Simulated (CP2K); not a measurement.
# GFN2-xTB run of PF3 (phosphorus trifluoride)

What is the energy change on altering one bond length of PF3 (phosphorus trifluoride) at GFN2-xTB? 

The calculation is run with CP2K 2026.2.

**Experimental background.**

These values describe the free PF₃ molecule in the gas phase, a pyramidal symmetric top, and all come from reference works. The rotational constant for the axes perpendicular to the symmetry axis (A = B) is 7819.9 MHz, compiled from rotational spectroscopy [5]. Another compilation gives 0.260847 cm⁻¹ [4], which on conversion agrees to about 0.1 MHz.

All four fundamentals appear in two compilations each. The symmetric stretch ν₁ (A₁) is put at 893.2 cm⁻¹ [2] and 892 cm⁻¹ [3], and the symmetric bend ν₂ (A₁) at 486.5 cm⁻¹ [2] and 487 cm⁻¹ [3]. The degenerate stretch ν₃ (E) is put at 858.4 cm⁻¹ [2] and 860 cm⁻¹ [1], and the degenerate bend ν₄ (E) at 345.6 cm⁻¹ [2] and 344 cm⁻¹ [1]. Within each pair the difference is below 2 cm⁻¹. Because these are observed fundamentals, harmonic wavenumbers calculated for the static molecule should lie higher, by roughly 10 cm⁻¹ for the stretches.

The dipole moment is given as 1.03 D [9] and 1.0 D [7]. For the geometry, one work gives a P–F length of 157 pm and an F–P–F angle of 97.7° [6]. Another gives a length of 1.56 Å, from gas electron diffraction or microwave work [8].

The first ionisation energy is 12.30 eV [13]. This matches the vertical energy usually reported for PF₃; the adiabatic energy is lower. The electron affinity is given as −1 eV [13], the negative sign meaning that the anion lies above the neutral molecule and a free electron.

The enthalpy of formation is less settled. The standard value for the gas is given as −958.4 kJ/mol [10], whereas other compilations have about −919 kJ/mol. A value of −944.8 kJ/mol, derived from the reaction of CaF₂ with PCl₃ [12], is 13.6 kJ/mol less negative than the first. An older value for the ideal gas, formed from the elements at 0 K, is −224.0 ± 0.9 kcal/mol [11]. Any comparison must use the same reference form of phosphorus, since red phosphorus lies below white by roughly 18 kJ/mol per mole of atoms.

Three geometric values are doubtful. A P–F length of 1.54 Å [7] is an old value and is short against the usual 1.57 Å. The accompanying F–P–F angle of 104° [7] is also old and is clearly too wide, the usual angle being about 97.8°. An angle of 96.9°, from gas electron diffraction or microwave work [8], is much closer but still slightly low, and later gas-phase work favours the larger angle.

Sources

[1] a printed reference work, on vibrational frequencies and rotational constants of small molecules
[2] a printed reference work, on vibrational frequencies of pyramidal inorganic molecules and ions
[3] a printed reference work, on rotational constants, vibrational frequencies and rotation barriers of molecules
[4] a printed reference work, on rotational constants and geometries of four-atomic molecules
[5] a printed reference work, on rotational energy levels of symmetric rotor molecules
[6] a printed reference work, on bonding and geometry of period 3 fluorides
[7] a printed reference work, on dipole moments and bond data of small molecules
[8] a printed reference work, on shapes of AB3 molecules and bond angles
[9] a printed reference work, on dielectric and dipole properties of inorganic substances
[10] a printed reference work, on standard thermodynamic properties of inorganic substances
[11] a printed reference work, on enthalpies of formation of small gas molecules
[12] a printed reference work, on thermochemistry and electrode potentials of phosphorus compounds
[13] a printed reference work, on absolute electronegativity and hardness of atoms and ligands

The runs below aren't set against these values.

### Step 1. The system as given

PF3 has 4 atoms, charge 0, and is taken as a singlet. SMILES: `FP(F)F`. Geometry: relaxed at PBE0-D4/def2-TZVP.

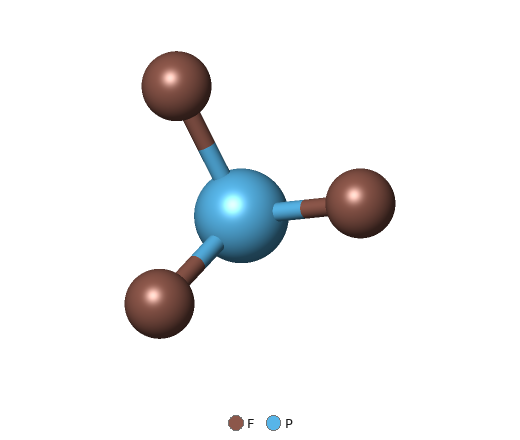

Viewed from a chosen angle; fluorine brown, phosphorus blue.

### Step 2. The energy at GFN2-xTB

File molecule.xyz:

```xyz
4

F      0.834400    -0.663200     0.874500
P     -0.297500     0.314600     0.392300
F     -1.061900    -0.696500    -0.536900
F      0.525000     1.045200    -0.730000
```

File gas.inp:

```
&GLOBAL
  PROJECT gas
  RUN_TYPE ENERGY
  PRINT_LEVEL MEDIUM
&END GLOBAL

&FORCE_EVAL
  METHOD Quickstep
  &DFT
    &QS
      METHOD XTB
      EPS_DEFAULT 1.0E-10
      &XTB
        GFN_TYPE TBLITE
        &TBLITE
          METHOD GFN2
        &END TBLITE
        CHECK_ATOMIC_CHARGES F
      &END XTB
    &END QS
    &POISSON
      PERIODIC NONE
      POISSON_SOLVER ANALYTIC
    &END POISSON
    &SCF
      SCF_GUESS ATOMIC
      EPS_SCF 1.0E-06
      MAX_SCF 150
      ADDED_MOS 4
      &DIAGONALIZATION
        ALGORITHM STANDARD
      &END DIAGONALIZATION
      &MIXING
        METHOD DIRECT_P_MIXING
        ALPHA 0.4
      &END MIXING
      &SMEAR ON
        METHOD FERMI_DIRAC
        ELECTRONIC_TEMPERATURE [K] 300
      &END SMEAR
    &END SCF
    &PRINT
      &MOMENTS
        PERIODIC F
        REFERENCE COM
        MAX_MOMENT 1
      &END MOMENTS
      &MO ON
        ENERGIES T
        OCCUPATION_NUMBERS T
        NDIGITS 6
        &EACH
          QS_SCF 0
        &END EACH
        ADD_LAST NUMERIC
      &END MO
      &HIRSHFELD OFF
      &END HIRSHFELD
    &END PRINT
  &END DFT
  &SUBSYS
    &CELL
      ABC 11.9 11.7 11.6
      PERIODIC NONE
    &END CELL
    &TOPOLOGY
      COORD_FILE_NAME molecule.xyz
      COORD_FILE_FORMAT XYZ
      &CENTER_COORDINATES
      &END CENTER_COORDINATES
    &END TOPOLOGY
  &END SUBSYS
&END FORCE_EVAL
```

Started as:

```bash
OMP_NUM_THREADS=1 cp2k.psmp -i gas.inp > gas.out 2>&1
```

Log, cut to the lines that bear on the results:

```text
CP2K| version string:                                       CP2K version 2026.2
[...]
 GLOBAL| Method name                                                        CP2K
[...]
 GLOBAL| Run type                                                         ENERGY
[...]
                             - Atoms:                                          4
[...]
                             - Spherical basis functions:                     21
[...]
 Number of electrons:                                                         26
[...]
  *** SCF run converged in     9 steps ***
[...]
  Fermi energy:                                                -0.23551091053280
[...]
 TB_DIPOLE| Moment [Debye]         -0.97079111       1.02684253       1.28063286
 TB_DIPOLE| Derivative [a.u.]       0.00000000       0.00000000       0.00000000
[...]
 ENERGY| Total FORCE_EVAL ( QS ) energy [hartree]            -16.841186732936787
[...]
```

It took 0.86 s on 1 thread of Intel Xeon 6975P-C (Granite Rapids), shared host; peak memory 0.19 GiB.

### Step 3. The distorted shape at the same level

File molecule.xyz:

```xyz
4

F      0.987297    -0.460957     1.060361
P     -0.144603     0.516843     0.578161
F     -1.061900    -0.696500    -0.536900
F      0.677897     1.247443    -0.544139
```

File molecule.inp:

```
&GLOBAL
 PROJECT_NAME molecule
 RUN_TYPE ENERGY
 PRINT_LEVEL MEDIUM
&END GLOBAL
&FORCE_EVAL
 METHOD QS
 &DFT
  CHARGE 0
  MULTIPLICITY 1
  # Quickstep
  &QS
   METHOD XTB
   EPS_DEFAULT 1.0E-10
   &XTB
    GFN_TYPE TBLITE
    &TBLITE
     METHOD GFN2
    &END TBLITE
    CHECK_ATOMIC_CHARGES F
   &END XTB
  &END QS
  &POISSON
   PERIODIC NONE
   POISSON_SOLVER ANALYTIC
  &END POISSON
  &SCF
   SCF_GUESS ATOMIC
   EPS_SCF 1.0E-06
   MAX_SCF 150
   ADDED_MOS 4
   &DIAGONALIZATION
    ALGORITHM STANDARD
   &END DIAGONALIZATION
   &MIXING
    METHOD DIRECT_P_MIXING
    ALPHA 0.4
   &END MIXING
   &SMEAR ON
    METHOD FERMI_DIRAC
    ELECTRONIC_TEMPERATURE [K] 300
   &END SMEAR
  &END SCF
  # extra output
  &PRINT
   &MOMENTS
    PERIODIC F
    REFERENCE COM
    MAX_MOMENT 1
   &END MOMENTS
   &MO ON
    ENERGIES T
    OCCUPATION_NUMBERS T
    NDIGITS 6
    &EACH
     QS_SCF 0
    &END EACH
    ADD_LAST NUMERIC
   &END MO
   &HIRSHFELD OFF
   &END HIRSHFELD
  &END PRINT
 &END DFT
 &SUBSYS
  &CELL
   ABC [angstrom] 12 11.9 11.6
   PERIODIC NONE
  &END CELL
  &TOPOLOGY
   COORD_FILE_NAME molecule.xyz
   COORD_FILE_FORMAT XYZ
   &CENTER_COORDINATES
   &END CENTER_COORDINATES
  &END TOPOLOGY
 &END SUBSYS
&END FORCE_EVAL
```

Started as:

```bash
OMP_NUM_THREADS=1 cp2k.psmp -i molecule.inp -o molecule.out
```

Log, cut to the lines that bear on the results:

```text
CP2K| version string:                                       CP2K version 2026.2
[...]
 GLOBAL| Method name                                                        CP2K
[...]
 GLOBAL| Run type                                                         ENERGY
[...]
                             - Atoms:                                          4
[...]
                             - Spherical basis functions:                     21
[...]
 Number of electrons:                                                         26
[...]
  *** SCF run converged in    11 steps ***
[...]
  Fermi energy:                                                -0.31902500427975
[...]
 TB_DIPOLE| Moment [Debye]         -0.01644532       1.89686536       2.02298290
 TB_DIPOLE| Derivative [a.u.]       0.00000000       0.00000000       0.00000000
[...]
 ENERGY| Total FORCE_EVAL ( QS ) energy [hartree]            -16.820263818666675
[...]
```

Run time: 0.9 s. Hardware: 1 thread of Intel Xeon 6975P-C (Granite Rapids), shared host; peak memory 0.19 GiB.

### Step 4. Summary of results

Level: GFN2-xTB.

| quantity | value |
| --- | --- |
| first shape: total energy | -16.84119 Eh |
| first shape: dipole moment (from atomic charges alone) | 1.91 D |
| first shape: HOMO energy | -12.86 eV |
| first shape: LUMO energy | -5.49 eV |
| first shape: HOMO–LUMO gap | 7.36 eV |
| distorted shape: total energy | -16.82026 Eh |
| distorted shape: dipole moment (from atomic charges alone) | 2.77 D |
| distorted shape: HOMO energy | -13.12 eV |
| distorted shape: LUMO energy | -7.79 eV |
| distorted shape: HOMO–LUMO gap | 5.34 eV |
| energy change with the P2–F3 bond stretched from 1.572 to 1.886 Å | 0.569 eV |

With the P2–F3 bond stretched from 1.572 to 1.886 Å the energy rises by 0.57 eV (54.9 kJ/mol). The first shape isn't relaxed at this level, so the change isn't measured from a minimum. The dipole (first shape) comes from point charges on the atoms alone, without atomic dipoles, so it is partial. The dipole (distorted shape) comes from point charges on the atoms alone, without atomic dipoles, so it is partial.
